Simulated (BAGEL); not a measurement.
# A workflow on Cl2 (chlorine)

Aim: the energy (HF/def2-TZVP), then a single-point energy (NEVPT2(2,2)/def2-TZVP), then the energy (CASPT2(2,2)/def2-TZVP) of Cl2 (chlorine). 

The calculation is run with BAGEL 1.2.2.

**What is known from experiment.**

Molecular chlorine, $\mathrm{Cl_2}$: measured properties

Chlorine is a diatomic gas under ordinary conditions. The values below are compiled ones from reference works and describe the gaseous molecule.

Spectroscopy gives an equilibrium bond length of $0.1989\ \mathrm{nm}$ [7]. Another compilation has $1.99\ \text{Å}$ [2], and an old value from band spectra is $1.98\ \text{Å}$ [8]. The harmonic constant of the stretching vibration is listed as $559.7\ \mathrm{cm^{-1}}$ [2]. An older spectroscopic value of $564.9\ \mathrm{cm^{-1}}$ [7] is doubtful, since it lies above the usual harmonic constant of about $560\ \mathrm{cm^{-1}}$, and the observed fundamental is lower still.

The spectroscopic dissociation energy $D_0$ is $2.481\ \mathrm{eV}$ [7]. The bond dissociation energy at $298\ \mathrm{K}$, from thermochemical data, is $58.2\ \mathrm{kcal/mol}$ [5], or about $2.5\ \mathrm{eV}$; the same figure is also tabulated simply as the bond energy [6]. The value at $298\ \mathrm{K}$ is expected to exceed $D_0$ by about $0.04\ \mathrm{eV}$, because it includes the thermal enthalpy of the atoms and the molecule. A static calculation without spin-orbit coupling should give a well deeper than $D_0$ by roughly $0.1\ \mathrm{eV}$, about one third of it from zero-point energy and the rest from the spin-orbit lowering of the two free atoms.

The first ionization energy is given as $11.48 \pm 0.01\ \mathrm{eV}$ [1] and as $11.50\ \mathrm{eV}$ [2]. For the electron affinity there are two older values, $2.44\ \mathrm{eV}$ [13] and $2.5\ \mathrm{eV}$ [12]. Both are close to the accepted adiabatic affinity of about $2.4\ \mathrm{eV}$; the vertical affinity is much smaller, as the bond lengthens considerably in the anion.

The mean polarizability volume is $4.50\ \text{Å}^3$ from molar refraction [11]. Other compiled values are $4.6 \times 10^{-30}\ \mathrm{m^3}$ [10] and an older $46.1 \times 10^{-25}\ \mathrm{cm^3}$ [9], which agree with each other at about $4.6\ \text{Å}^3$.

The molar heat capacity of the gas at constant pressure is $34.13\ \mathrm{J\,K^{-1}\,mol^{-1}}$ at $288.15\ \mathrm{K}$ and $1\ \mathrm{atm}$ [4]. At constant volume it is $6.01\ \mathrm{cal\,K^{-1}\,mol^{-1}}$ at room temperature [3], slightly below the usual value of roughly $6.1$ in the same unit.

Sources

[1] a printed reference work, on ionization potentials of molecular species
[2] a printed reference work, on atomic polarizabilities and spectroscopic constants of diatomic molecules
[3] a printed reference work, on kinetic theory and specific heats of gases
[4] a printed reference work, on heat capacities of gases and energy equipartition
[5] a printed reference work, on bond dissociation energies of gaseous molecules
[6] a printed reference work, on lone pairs, electronegativity and diatomic bond energies
[7] a printed reference work, on molecular spectroscopy data for small molecules
[8] a printed reference work, on interatomic potentials and constants of diatomic molecules
[9] a printed reference work, on high-pressure gas chromatography with supercritical mobile phases
[10] a printed reference work, on induced dipole interactions and molecular polarizabilities
[11] a printed reference work, on dipole moments and polarizabilities of small molecules
[12] a printed reference work, on ionization and excitation processes in gas plasmas
[13] a printed reference work, on molecular dipole moments, polarizabilities and electron affinities

This is context; the session makes no direct comparison.

## 1. Starting point

Cl2 has 2 atoms, charge 0, and is taken as a singlet. SMILES: `ClCl`. The coordinates come from a PBE0-D4/def2-TZVP relaxation.

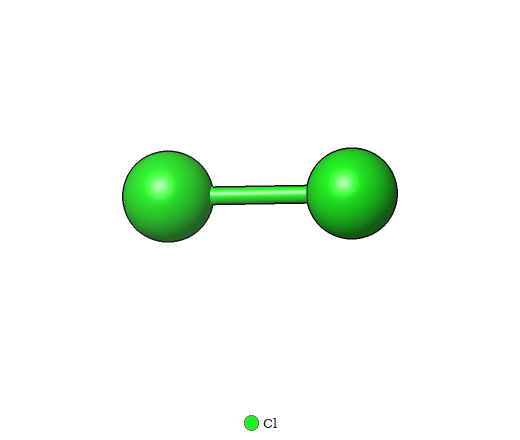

Viewed from a chosen angle; chlorine green.

## 2. A single-point energy at HF/def2-TZVP (density fitting with svp-jkfit) (run 1)

File input.json:

```json
{ "bagel" : [

{
  "title" : "molecule",
  "basis" : "def2-tzvp.json",
  "df_basis" : "svp-jkfit",
  "angstrom" : true,
  "geometry" : [
    { "atom" : "Cl", "xyz" : [    0.845671,   -0.281594,    0.433590 ] },
    { "atom" : "Cl", "xyz" : [   -0.845690,    0.281600,   -0.433600 ] }
  ]
},
{ "title" : "hf" },
{ "title" : "print", "file" : "orbitals.molden", "orbitals" : true }

]}
```

The basis set def2-TZVP is read from a file made from the Basis Set Exchange's data (not shown).

Started as:

```sh
$ BAGEL_NUM_THREADS=1 BAGEL input.json > input.out
```

The log of the run:

```text
* using 1 threads per process

  ===============================================================
  ===============================================================

  *** Geometry ***

  { "atom" : "Cl", "xyz" : [      1.598087,     -0.532136,      0.819366 ] },
  { "atom" : "Cl", "xyz" : [     -1.598122,      0.532147,     -0.819385 ] },

  Number of auxiliary basis functions:      256

  Since a DF basis is specified, we compute 2- and 3-index integrals:
    o Being stored without compression. Storage requirement is 0.011 GB

  Number of basis functions:       74
  Number of electrons      :       34

    * METHOD: MOLECULE                             0.04

  *** RHF ***

  === Nuclear Repulsion ===
    77.1449999663

      * DIIS with orbital gradients will be used.

  === RHF iteration (def2-tzvp.json) ===
      0       -918.96858535          0.00710630           0.01
      1       -918.98145125          0.00207175           0.01
      2       -918.98260464          0.00072464           0.01
      3       -918.98279140          0.00014252           0.01
      4       -918.98279844          0.00002635           0.01
      5       -918.98279875          0.00000312           0.01
      6       -918.98279876          0.00000053           0.01
      7       -918.98279876          0.00000009           0.01
      8       -918.98279876          0.00000002           0.01
      9       -918.98279876          0.00000000           0.01
    * SCF iteration converged.

    * Permanent dipole moment:
           (    0.000000,    -0.000000,     0.000000) a.u.

    * METHOD: HF                                   0.14

    * METHOD: PRINT                                0.01

  ===============================================================
```

It took 0.36 s on 1 thread of AMD EPYC 9R45 (Zen 5), shared host.

## 3. A single-point energy at NEVPT2(2,2)/def2-TZVP (density fitting with svp-jkfit) (run 2)

File nevpt2.json:

```json
{ "bagel": [

{
  "title": "molecule",
  "basis": "def2-tzvp.json",
  "df_basis": "svp-jkfit",
  "angstrom": true,
  "geometry": [
    { "atom": "Cl", "xyz": [    0.845671,   -0.281594,    0.433590 ] },
    { "atom": "Cl", "xyz": [   -0.845690,    0.281600,   -0.433600 ] }
  ]
},
{ "title": "hf" },
{
  "title": "nevpt2",
  "nstate": 1,
  "nact": 2,
  "nclosed": 16,
  "nspin": 0,
  "active": [11, 18],
  "maxiter": 200,
  "natocc": true,
  "ncore": 10
},
{ "title": "print", "file": "orbitals.molden", "orbitals": true }

]}
```

The basis set def2-TZVP is read from a file made from the Basis Set Exchange's data (not shown).

Started as:

```sh
$ BAGEL_NUM_THREADS=1 BAGEL nevpt2.json > nevpt2.out
```

The log of the run:

```text
* using 1 threads per process

  ===============================================================
  ===============================================================

  *** Geometry ***

  { "atom" : "Cl", "xyz" : [      1.598087,     -0.532136,      0.819366 ] },
  { "atom" : "Cl", "xyz" : [     -1.598122,      0.532147,     -0.819385 ] },

  Number of auxiliary basis functions:      256

  Since a DF basis is specified, we compute 2- and 3-index integrals:
    o Being stored without compression. Storage requirement is 0.011 GB

  Number of basis functions:       74
  Number of electrons      :       34

    * METHOD: MOLECULE                             0.04

  *** RHF ***

  === Nuclear Repulsion ===
    77.1449999663

      * DIIS with orbital gradients will be used.

  === RHF iteration (def2-tzvp.json) ===
      0       -918.96858535          0.00710630           0.01
      1       -918.98145125          0.00207175           0.01
      2       -918.98260464          0.00072464           0.01
      3       -918.98279140          0.00014252           0.01
      4       -918.98279844          0.00002635           0.01
      5       -918.98279875          0.00000312           0.01
      6       -918.98279876          0.00000053           0.01
      7       -918.98279876          0.00000009           0.01
      8       -918.98279876          0.00000002           0.01
      9       -918.98279876          0.00000000           0.01
    * SCF iteration converged.

    * Permanent dipole moment:
           (    0.000000,    -0.000000,     0.000000) a.u.

    * METHOD: HF                                   0.14

    * freezing 10 orbitals
  ---------------------------
      CASSCF calculation
  ---------------------------

    ==== Active orbitals : =====
         Orbital 11
         Orbital 18
    ============================

    * nstate   :      1
    * nclosed  :     16
    * nact     :      2
    * nvirt    :     56
  === CASSCF iteration (def2-tzvp.json) ===

    * Using the second-order algorithm

      0  0      -918.98395061     2.03e-04      0.00

      1  0      -918.98787050     5.79e-04      0.05

      2  0      -918.99599844     1.26e-03      0.05

      3  0      -919.00170694     5.48e-04      0.06

      4  0      -919.00252487     2.05e-04      0.05

      5  0      -919.00262241     6.45e-05      0.06

      6  0      -919.00262749     1.39e-05      0.06

      7  0      -919.00262768     2.62e-06      0.06

      8  0      -919.00262769     4.85e-07      0.06

      9  0      -919.00262769     8.94e-08      0.06

     10  0      -919.00262769     1.65e-08      0.05

     11  0      -919.00262769     3.04e-09      0.05

    * Second-order optimization converged. *

     guess   0:   closed 1.                   open ..

  === FCI iteration ===

      0  0      -918.98237980     6.77e-02      0.00
      1  0 *    -919.00262769     1.48e-11      0.00

     * ci vector, state   0, <S^2> = 0.0000
       2.    -0.9890091631
       .2     0.1478542365

  === DF-NEVPT2 calculation ===

    * 3-index integral transformation done
    * assembly done

      NEVPT2 correlation energy:   -0.3536295145      0.04

          (+0)     -0.2120828710
          (+0)'    -0.0367068122
          (+1)     -0.0251068063
          (+1)'    -0.0000000000
          (+2)     -0.0021616028
          (-1)     -0.0714082442
          (-1)'     0.0000000000
          (-2)     -0.0061631779

      NEVPT2 total energy:       -919.3562572007

    * METHOD: NEVPT2                               0.69

    * METHOD: PRINT                                0.01

  ===============================================================
```

Run time: 1.1 s. Hardware: 1 thread of AMD EPYC 9R45 (Zen 5), shared host.

## 4. A single-point energy at CASPT2(2,2)/def2-TZVP (density fitting with svp-jkfit) (run 3)

File calc.json:

```json
{ "bagel": [

{
  "title": "molecule",
  "basis": "def2-tzvp.json",
  "df_basis": "svp-jkfit",
  "angstrom": true,
  "geometry": [
    { "atom": "Cl", "xyz": [    0.845671,   -0.281594,    0.433590 ] },
    { "atom": "Cl", "xyz": [   -0.845690,    0.281600,   -0.433600 ] }
  ]
},
{
  "title": "hf"
},
{
  "title": "casscf",
  "nstate": 1,
  "nact": 2,
  "nclosed": 16,
  "nspin": 0,
  "active": [11, 18],
  "maxiter": 200,
  "natocc": true
},
{
  "title": "print",
  "file": "orbitals.molden",
  "orbitals": true
},
{
  "title": "smith",
  "method": "caspt2",
  "ms": true,
  "xms": true,
  "sssr": true,
  "shift": 0.2,
  "shift_imag": true,
  "ncore": 10
}

]}
```

The basis set def2-TZVP is read from a file made from the Basis Set Exchange's data (not shown).

Started as:

```sh
$ BAGEL_NUM_THREADS=1 BAGEL calc.json > calc.out
```

The log of the run:

```text
* using 1 threads per process

  ===============================================================
  ===============================================================

  *** Geometry ***

  { "atom" : "Cl", "xyz" : [      1.598087,     -0.532136,      0.819366 ] },
  { "atom" : "Cl", "xyz" : [     -1.598122,      0.532147,     -0.819385 ] },

  Number of auxiliary basis functions:      256

  Since a DF basis is specified, we compute 2- and 3-index integrals:
    o Being stored without compression. Storage requirement is 0.011 GB

  Number of basis functions:       74
  Number of electrons      :       34

    * METHOD: MOLECULE                             0.04

  *** RHF ***

  === Nuclear Repulsion ===
    77.1449999663

      * DIIS with orbital gradients will be used.

[... 6 lines left out ...]
    * SCF iteration converged.
[... 1 line left out ...]
    * Permanent dipole moment:
[... 27 lines left out ...]
    * Second-order optimization converged. *
[... 8 lines left out ...]
     * ci vector, state   0, <S^2> = 0.0000
[... 16 lines left out ...]
    * Zeroth order energy : state  0       -1.2026413614
[... 3 lines left out ...]
      -------------------------------------------  CASPT2 iteration  ---------------------------------------------------
       #      aibj      arbs      arbi      airj      risj      airs      arst      rist         Etot      error   time
      ------------------------------------------------------------------------------------------------------------------

       0  -0.21146  -0.00723  -0.07205  -0.02588  -0.00279  -0.03236  -0.00000  -0.00000   -0.3517672  0.0024502   0.02
       1  -0.21162  -0.00729  -0.07227  -0.02618  -0.00291  -0.03291  -0.00000  -0.00000   -0.3531702  0.0003514   0.01
       2  -0.21161  -0.00729  -0.07226  -0.02619  -0.00292  -0.03293  -0.00000  -0.00000   -0.3532030  0.0000574   0.02
       3  -0.21162  -0.00729  -0.07226  -0.02618  -0.00292  -0.03293  -0.00000   0.00000   -0.3532038  0.0000091   0.02
       4  -0.21162  -0.00729  -0.07226  -0.02618  -0.00292  -0.03293   0.00000   0.00000   -0.3532038  0.0000015   0.02
       5  -0.21162  -0.00729  -0.07226  -0.02618  -0.00292  -0.03293   0.00000   0.00000   -0.3532038  0.0000002   0.02

      ------------------------------------------------------------------------------------------------------------------

    * CASPT2 energy : state  0     -919.3579337789
        w/o shift correction       -919.3558314990
        reference weight              0.8865508191

    * METHOD: SMITH                                0.14

  ===============================================================
```

Wall time 1.1 s (1 thread of AMD EPYC 9R45 (Zen 5), shared host).

## 5. Outcome

| quantity | value |
| --- | --- |
| run 1, HF/def2-TZVP: total energy | -918.98280 Eh |
| run 1, HF/def2-TZVP: dipole moment | 0.00 D |
| run 1, HF/def2-TZVP: HOMO energy | -12.02 eV |
| run 1, HF/def2-TZVP: LUMO energy | 1.22 eV |
| run 1, HF/def2-TZVP: HOMO–LUMO gap | 13.24 eV |
| run 2, NEVPT2(2,2)/def2-TZVP: total energy | -919.35626 Eh |
| run 3, CASPT2(2,2)/def2-TZVP: total energy | -919.35793 Eh |
